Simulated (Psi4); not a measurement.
# OF2 (oxygen difluoride): M06-L/jun-cc-pVDZ (sweep point 2)

What is the vertical ionisation energy of OF2 (oxygen difluoride) at M06-L/jun-cc-pVDZ (sweep point 2)? 

Program for the calculation: Psi4 1.11.

**Experimental background.**

Oxygen difluoride, F₂O: measured properties of the free molecule

Oxygen difluoride is a bent molecule of C₂ᵥ symmetry, in which two equal single bonds join the fluorine atoms to a central oxygen that keeps two lone pairs. All values here are for the gas and come from reference works.

Microwave spectroscopy gives an equilibrium O–F distance of 1.4053 Å and an equilibrium F–O–F angle of 103.07° [6]. Another compilation lists 1.42 Å [5], an older value that is too long by about 0.015 Å. The angle hardly changes between compilations: 103.1° for the effective r₀ structure [4] and 103.2° [5].

Because the two fluorine atoms lie close to the axis of least inertia, the molecule is a near-prolate asymmetric top. Its rotational constants in the ground vibrational level are A₀ = 1.961 cm⁻¹, B₀ = 0.363 cm⁻¹ and C₀ = 0.306 cm⁻¹ [4].

Although the bonds are polar, the total dipole moment is small, listed as 0.297 D [7] and 0.30 D [8]. A further entry of 0.2 D [5] is old and coarse, and is too low.

The bonds are weak, and the molecule lies slightly above its elements in enthalpy. The formation enthalpy of the ideal gas at 0 K is 6.40 ± 0.38 kcal/mol [3]. The standard enthalpy of formation is given as 24.7 kJ/mol [1], or about 5.9 kcal/mol; an older compiled value at 298.15 K is 5.5 kcal/mol [2], which is somewhat low. The step from 6.40 to 5.9 kcal/mol is about what the heat contents of the molecule and its elements require between 0 K and room temperature. Zero-point energy matters here: it raises the 0 K formation enthalpy by roughly 0.7 kcal/mol over the static reaction energy, which is more than the quoted uncertainty.

Sources

[1] a printed reference work, on thermochemical data of elements and inorganic compounds
[2] a printed reference work, on heats and free energies of formation, inorganic compounds
[3] a printed reference work, on enthalpies of formation of small gas molecules
[4] a printed reference work, on rotational constants and geometry of small molecules
[5] a printed reference work, on dipole moments and bond data of small molecules
[6] a printed reference work, on gas-phase molecular structures of inorganic molecules
[7] a printed reference work, on dielectric and surface properties of inorganic substances
[8] a printed reference work, on bond lengths and dipole moments of small molecules

This is context; the session makes no direct comparison.

**1. The molecule**

OF2: 3 atoms, total charge 0, spin state singlet. SMILES: `FOF`. Geometry: relaxed at GFN2-xTB.

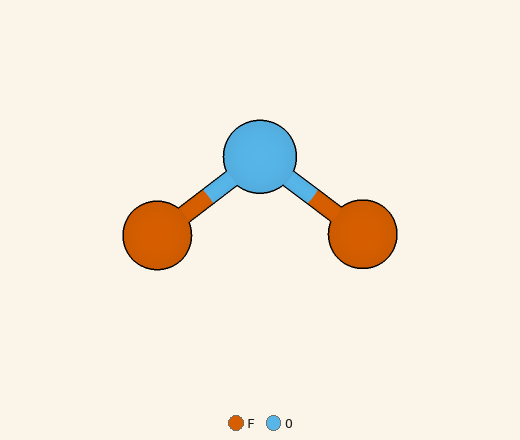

Viewed from a chosen angle; fluorine orange, oxygen blue.

**2. The energy at M06-L/jun-cc-pVDZ (sweep point 2)**

Contents of job.py:

```python
import psi4

psi4.set_memory(1600000000)
psi4.set_num_threads(1)
psi4.set_output_file('psi4.out', False)

geom = psi4.geometry("""
0 1
F      1.80693722    -0.62461118     0.92766655
O      0.00137950     1.02971177     0.11351585
F     -1.80831672    -0.40510059    -1.04118240
units au
symmetry c1
""")

psi4.set_options({
    'basis': 'jun-cc-pVDZ',
    'puream': True,
    'scf_type': 'pk',
    'dft_radial_points': 99,
    'dft_spherical_points': 590,
})

energy_value = psi4.energy("m06-l")
print('E =', round(energy_value, 9))
```

Launch:

```console
python job.py
```

psi4.out:

```text
[...]
  Running in c1 symmetry.
[...]
  Nuclear repulsion =   75.433387308923216
[...]
  Multiplicity = 1
[...]
  Nalpha       = 13
  Nbeta        = 13
[...]
    Number of basis functions: 54
[...]
   @RKS iter   1:  -274.63460085319082   -2.41404e-01   5.14803e-03 DIIS/ADIIS
[...]
   @RKS iter   8:  -274.65658369038533   -5.12478e-08   4.87269e-07 DIIS
[...]
    Orbital Energies [Eh]
    ---------------------
    Doubly Occupied:
       1A    -24.612841     2A    -24.612655     3A    -19.200029
       4A     -1.352119     5A     -1.238047     6A     -0.925452
       7A     -0.613010     8A     -0.552658     9A     -0.520641
      10A     -0.428579    11A     -0.418486    12A     -0.416636
      13A     -0.291278
[...]
  @RKS Final Energy:  -274.65658369038533
   => Energetics <=
    Nuclear Repulsion Energy =             75.4333873089232156
    One-Electron Energy =                -530.9314329475464547
    Two-Electron Energy =                 210.1211979953540094
    DFT Exchange-Correlation Energy =     -29.2797360471161312
    Empirical Dispersion Energy =           0.0000000000000000
    VV10 Nonlocal Energy =                  0.0000000000000000
    Total Energy =                       -274.6565836903853324
[...]
 Multipole Moments:
 ------------------------------------------------------------------------------------
     Multipole            Electronic (a.u.)      Nuclear  (a.u.)        Total (a.u.)
 ------------------------------------------------------------------------------------
 L = 1.  Multiply by 2.5417464519 to convert [e a0] to [Debye]
 Dipole X            :         -0.0189186            0.0249991            0.0060805
 Dipole Y            :         -0.3670420            0.4617161            0.0946741
 Dipole Z            :          0.0000000           -0.0000000            0.0000000
 Magnitude           :                                                    0.0948691
[...]
```

The script printed:

```text
E = -274.65658369
```

Run time: 6 s. Hardware: 1 thread of Intel Xeon Platinum 8488C (Sapphire Rapids), shared host; peak memory 0.87 GiB.

**3. The doublet cation**

Contents of job.py:

```python
import psi4

psi4.set_memory('1600 MB')
psi4.set_num_threads(1)
psi4.set_output_file('run.log', False)

m = psi4.geometry("""
1 2
F      1.80693722    -0.62461118     0.92766655
O      0.00137950     1.02971177     0.11351585
F     -1.80831672    -0.40510059    -1.04118240
units bohr
symmetry c1
""")

psi4.set_options({
    'basis': 'jun-cc-pVDZ',
    'reference': 'uks',
    'puream': True,
    'scf_type': 'pk',
    'dft_radial_points': 99,
    'dft_spherical_points': 590,
    'maxiter': 150,
})

result, w = psi4.energy("m06-l", molecule=m, return_wfn=True)
print('E =', round(result, 9))
```

Launch:

```console
python job.py
```

run.log:

```text
[...]
  Running in c1 symmetry.
[...]
  Nuclear repulsion =   75.433387308923216
[...]
  Multiplicity = 2
[...]
  Nalpha       = 13
  Nbeta        = 12
[...]
    Number of basis functions: 54
[...]
   @UKS iter   1:  -274.09892595355313    2.94271e-01   8.68003e-03 DIIS/ADIIS
[...]
   @UKS iter  10:  -274.18047285064495   -1.33516e-08   6.06593e-07 DIIS
[...]
   @S^2 Observed:                7.539401856E-01
[...]
    Orbital Energies [Eh]
    ---------------------
    Alpha Occupied:
       1A    -25.034315     2A    -25.034069     3A    -19.693321
       4A     -1.767110     5A     -1.631599     6A     -1.349391
       7A     -1.013213     8A     -0.955111     9A     -0.951733
      10A     -0.825943    11A     -0.803672    12A     -0.794531
      13A     -0.737153
    Alpha Virtual:
      14A     -0.538379    15A     -0.494536    16A     -0.166277
      17A     -0.118930    18A     -0.117803    19A     -0.114206
      20A     -0.031745    21A     -0.026488    22A     -0.024260
      23A     -0.008184    24A     -0.008132    25A      0.064572
[...]
  @UKS Final Energy:  -274.18047285064495
   => Energetics <=
    Nuclear Repulsion Energy =             75.4333873089232156
    One-Electron Energy =                -520.4911981991720040
    Two-Electron Energy =                 199.6418484085849911
    DFT Exchange-Correlation Energy =     -28.7645103689811492
    Empirical Dispersion Energy =           0.0000000000000000
    VV10 Nonlocal Energy =                  0.0000000000000000
    Total Energy =                       -274.1804728506449464
[...]
 Multipole Moments:
 ------------------------------------------------------------------------------------
     Multipole            Electronic (a.u.)      Nuclear  (a.u.)        Total (a.u.)
 ------------------------------------------------------------------------------------
 L = 1.  Multiply by 2.5417464519 to convert [e a0] to [Debye]
 Dipole X            :         -0.0097305            0.0249991            0.0152687
 Dipole Y            :         -0.1944712            0.4617161            0.2672449
 Dipole Z            :          0.0000000           -0.0000000            0.0000000
 Magnitude           :                                                    0.2676807
[...]
```

Standard output:

```text
E = -274.180472851
```

It took 9.3 s on 1 thread of Intel Xeon Platinum 8488C (Sapphire Rapids), shared host; peak memory 0.89 GiB.

**4. Summary of results**

At M06-L/jun-cc-pVDZ (sweep point 2):

| quantity | value |
| --- | --- |
| singlet OF2: total energy | -274.65658 Eh |
| singlet OF2: dipole moment | 0.24 D |
| singlet OF2: HOMO energy | -7.93 eV |
| singlet OF2: LUMO energy | -3.36 eV |
| singlet OF2: HOMO–LUMO gap | 4.57 eV |
| doublet cation: total energy | -274.18047 Eh |
| doublet cation: HOMO energy (highest over α and β) | -20.06 eV |
| doublet cation: LUMO energy (lowest over α and β) | -17.89 eV |
| doublet cation: ⟨S²⟩ | 0.754 |
| vertical ionisation energy (to the doublet cation) | 12.956 eV |

Removing an electron at fixed nuclei costs 12.96 eV (1250 kJ/mol). The negative HOMO energy of the first species, 7.93 eV, lies 5.03 eV below that difference.
